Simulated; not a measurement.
# Ge, Ge65 defect cell: relaxing cell and atoms, single point and relaxing the atoms, part 2 of 3

Aim: for Ge, Ge65 defect cell, 5 runs in a chain (relaxing cell and atoms, single point and relaxing the atoms).

DFT LDA, scalar-relativistic, plane waves, PAW. Earlier steps stand in the parts before.

## (3) Single point

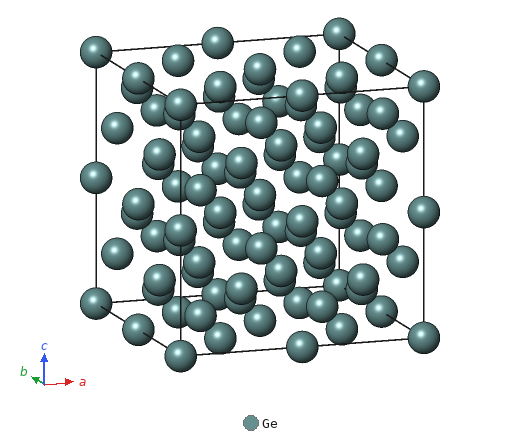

The structure of this step (germanium teal).

It takes the final geometry of step 2: a supercell is built.

input.yaml reads:

```yaml
crystal:
  lattice:
    - [11.2435446889, 0.0, 0.0]
    - [0.0, 11.2435446889, 0.0]
    - [0.0, 0.0, 11.2435446889]
  atoms:
    - { symbol: Ge, position: [0.75, 0.0, 0.25] }
    - { symbol: Ge, position: [0.0, 0.25, 0.25] }
    - { symbol: Ge, position: [0.0, 0.0, 0.5] }
    - { symbol: Ge, position: [0.25, 0.0, 0.25] }
    - { symbol: Ge, position: [0.5, 0.25, 0.25] }
    - { symbol: Ge, position: [0.75, 0.5, 0.25] }
    - { symbol: Ge, position: [0.0, 0.75, 0.25] }
    - { symbol: Ge, position: [0.5, 0.0, 0.5] }
    - { symbol: Ge, position: [0.75, 0.25, 0.5] }
    - { symbol: Ge, position: [0.0, 0.5, 0.5] }
    - { symbol: Ge, position: [0.75, 0.0, 0.75] }
    - { symbol: Ge, position: [0.0, 0.25, 0.75] }
    - { symbol: Ge, position: [0.0, 0.0, 0.0] }
    - { symbol: Ge, position: [0.25, 0.5, 0.25] }
    - { symbol: Ge, position: [0.5, 0.75, 0.25] }
    - { symbol: Ge, position: [0.25, 0.25, 0.5] }
    - { symbol: Ge, position: [0.5, 0.5, 0.5] }
    - { symbol: Ge, position: [0.75, 0.75, 0.5] }
    - { symbol: Ge, position: [0.25, 0.0, 0.75] }
    - { symbol: Ge, position: [0.5, 0.25, 0.75] }
    - { symbol: Ge, position: [0.75, 0.5, 0.75] }
    - { symbol: Ge, position: [0.0, 0.75, 0.75] }
    - { symbol: Ge, position: [0.5, 0.0, 0.0] }
    - { symbol: Ge, position: [0.75, 0.25, 0.0] }
    - { symbol: Ge, position: [0.0, 0.5, 0.0] }
    - { symbol: Ge, position: [0.25, 0.75, 0.5] }
    - { symbol: Ge, position: [0.25, 0.5, 0.75] }
    - { symbol: Ge, position: [0.5, 0.75, 0.75] }
    - { symbol: Ge, position: [0.25, 0.25, 0.0] }
    - { symbol: Ge, position: [0.5, 0.5, 0.0] }
    - { symbol: Ge, position: [0.75, 0.75, 0.0] }
    - { symbol: Ge, position: [0.25, 0.75, 0.0] }
    - { symbol: Ge, position: [0.625, 0.125, 0.125] }
    - { symbol: Ge, position: [0.875, 0.375, 0.125] }
    - { symbol: Ge, position: [0.875, 0.125, 0.375] }
    - { symbol: Ge, position: [0.125, 0.125, 0.125] }
    - { symbol: Ge, position: [0.375, 0.375, 0.125] }
    - { symbol: Ge, position: [0.625, 0.625, 0.125] }
    - { symbol: Ge, position: [0.875, 0.875, 0.125] }
    - { symbol: Ge, position: [0.375, 0.125, 0.375] }
    - { symbol: Ge, position: [0.625, 0.375, 0.375] }
    - { symbol: Ge, position: [0.875, 0.625, 0.375] }
    - { symbol: Ge, position: [0.625, 0.125, 0.625] }
    - { symbol: Ge, position: [0.875, 0.375, 0.625] }
    - { symbol: Ge, position: [0.875, 0.125, 0.875] }
    - { symbol: Ge, position: [0.125, 0.625, 0.125] }
    - { symbol: Ge, position: [0.375, 0.875, 0.125] }
    - { symbol: Ge, position: [0.125, 0.375, 0.375] }
    - { symbol: Ge, position: [0.375, 0.625, 0.375] }
    - { symbol: Ge, position: [0.625, 0.875, 0.375] }
    - { symbol: Ge, position: [0.125, 0.125, 0.625] }
    - { symbol: Ge, position: [0.375, 0.375, 0.625] }
    - { symbol: Ge, position: [0.625, 0.625, 0.625] }
    - { symbol: Ge, position: [0.875, 0.875, 0.625] }
    - { symbol: Ge, position: [0.375, 0.125, 0.875] }
    - { symbol: Ge, position: [0.625, 0.375, 0.875] }
    - { symbol: Ge, position: [0.875, 0.625, 0.875] }
    - { symbol: Ge, position: [0.125, 0.875, 0.375] }
    - { symbol: Ge, position: [0.125, 0.625, 0.625] }
    - { symbol: Ge, position: [0.375, 0.875, 0.625] }
    - { symbol: Ge, position: [0.125, 0.375, 0.875] }
    - { symbol: Ge, position: [0.375, 0.625, 0.875] }
    - { symbol: Ge, position: [0.625, 0.875, 0.875] }
    - { symbol: Ge, position: [0.125, 0.875, 0.875] }
scf:
  occupations: { method: gaussian, width: 0.01 }
output:
  forces: true
  stress: true
  eigenvalues: true
hamiltonian:
  xc: lda
kpoints:
  mp_grid: { grid: [3, 3, 3] }
```

Command:

```bash
> dft run input.yaml --threads 4 --pin off --max-ram 14336MiB --backend cpu --events-out ev --progress --plain --runs-dir out
```

Output, cut to the lines that bear on the results:

```text
Warning: RAYON_NUM_THREADS=4 ignored (pool sized by the plan → 4); use --threads N
[...]
Pseudopotentials: kind: paw
Pseudopotential: Ge, paw, valence charge 14, recommended cutoff 420 eV (normal), Ge.paw
Functional definition: SPW92
[...]
Crystal: 64 atoms, lattice volume = 1421.379 Å³
Basis set: ecut = 420 eV, 27633 PW (Γ)
Bands: 538, of which v1, the nominal top of the filled ones, is band 448 counted from 1 (447 counted from 0)
Symmetry: 1536 space group operations
[...]
  atom   4  Ge     0.00000000     0.00000000    -0.00000000
  atom   5  Ge     0.00000000    -0.00000000    -0.00000000
  atom   6  Ge     0.00000000    -0.00000000     0.00000000
  atom   7  Ge     0.00000000     0.00000000     0.00000000
  atom   8  Ge     0.00000000     0.00000000    -0.00000000
[...]
--- Stress (GPa, compression-positive) ---
        0.036687      -0.000000       0.000000
        0.000000       0.036687      -0.000000
        0.000000      -0.000000       0.036687
  P = ⅓ Tr σ = 0.0367 GPa (0.367 kbar)
--- Band table (eV) ---
[...]
```

Wall time 58 s (4 threads of Intel Xeon Platinum 8488C (Sapphire Rapids), shared host); peak memory 11 GiB.

## (4) Relaxing the atoms: Ge65 defect cell

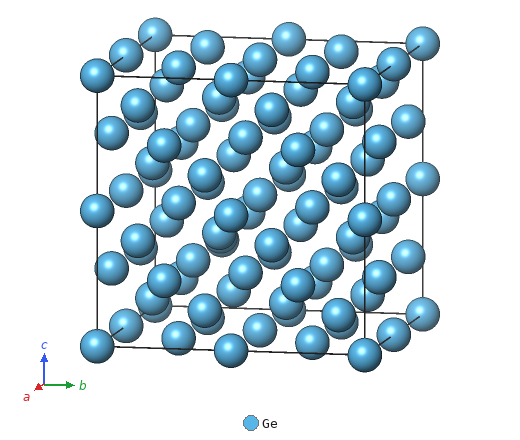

The structure of this step (germanium blue).

It takes the final geometry of step 3: Ge added.

input.yaml: that of step 3 with these lines changed.

```diff
@@ -70,2 +70,3 @@
     - { symbol: Ge, position: [0.125, 0.875, 0.875] }
+    - { symbol: Ge, position: [0.3125, 0.3125, 0.3125] }
 scf:
@@ -74,3 +75,3 @@
   forces: true
-  stress: true
+  stress: false
   eigenvalues: true
@@ -80 +81,4 @@
   mp_grid: { grid: [3, 3, 3] }
+relax:
+  f_tol: 0.015
+  adjacent_minimum: "off"
```

Command:

```bash
> dft run input.yaml --threads 4 --pin off --max-ram 14336MiB --backend cpu --events-out ev --progress --plain --runs-dir out
```

Output, cut to the lines that bear on the results:

```text
Warning: RAYON_NUM_THREADS=4 ignored (pool sized by the plan → 4); use --threads N
[...]
[... 3 set-up lines as earlier in the session ...]
[...]
Crystal: 65 atoms, lattice volume = 1421.379 Å³
Basis set: ecut = 420 eV, 27633 PW (Γ)
Bands: 546, of which v1, the nominal top of the filled ones, is band 455 counted from 1 (454 counted from 0)
Symmetry: 12 space group operations
[...]
    - { symbol: Ge, position: [0.37510742392475965, 0.8737762489716416, 0.6271608697722159] }
    - { symbol: Ge, position: [0.12403869051333859, 0.37475668665272455, 0.8732440085743186] }
    - { symbol: Ge, position: [0.37510742392475965, 0.6271608697722159, 0.8737762489716416] }
    - { symbol: Ge, position: [0.6252435032127452, 0.8729873633459185, 0.8729873633459185] }
    - { symbol: Ge, position: [0.12380039188290926, 0.8772600572233037, 0.8772600572233037] }
    - { symbol: Ge, position: [0.3125, 0.3125, 0.3125] }
```

Wall time 10 min (4 threads of Intel Xeon Platinum 8488C (Sapphire Rapids), shared host); peak memory 10 GiB.

The steps of the relaxation:

| step | energy from step 1 (eV/cell) | largest force component (eV/Å) |
| --- | --- | --- |
| 1 | 0.0000 | 2.5148 |
| 2 | -1.2173 | 0.7775 |
| 3 | -1.3853 | 0.0488 |
| 4 | -1.3638 | 0.0878 |
| 5 | -1.3913 | 0.0032 |

Step 1 is the start. Step 4 was tried and not accepted.

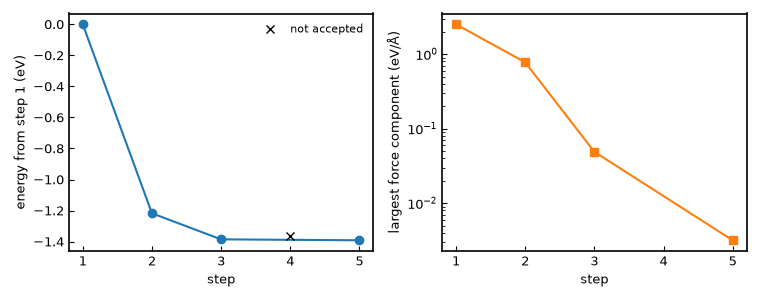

Energy and largest force along the relaxation.

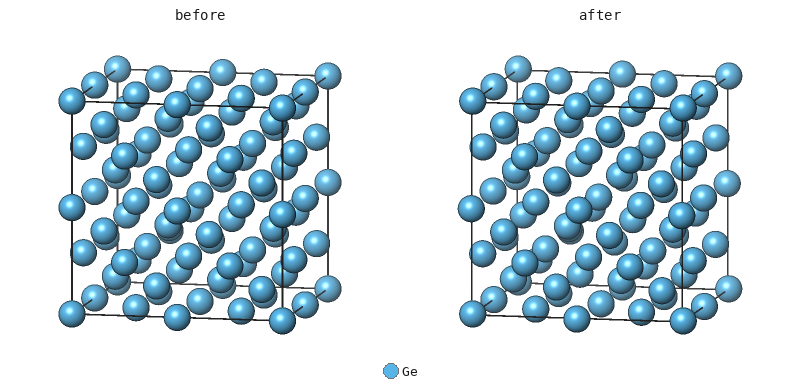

Before and after, at one scale.

[end of part 2 of 3]
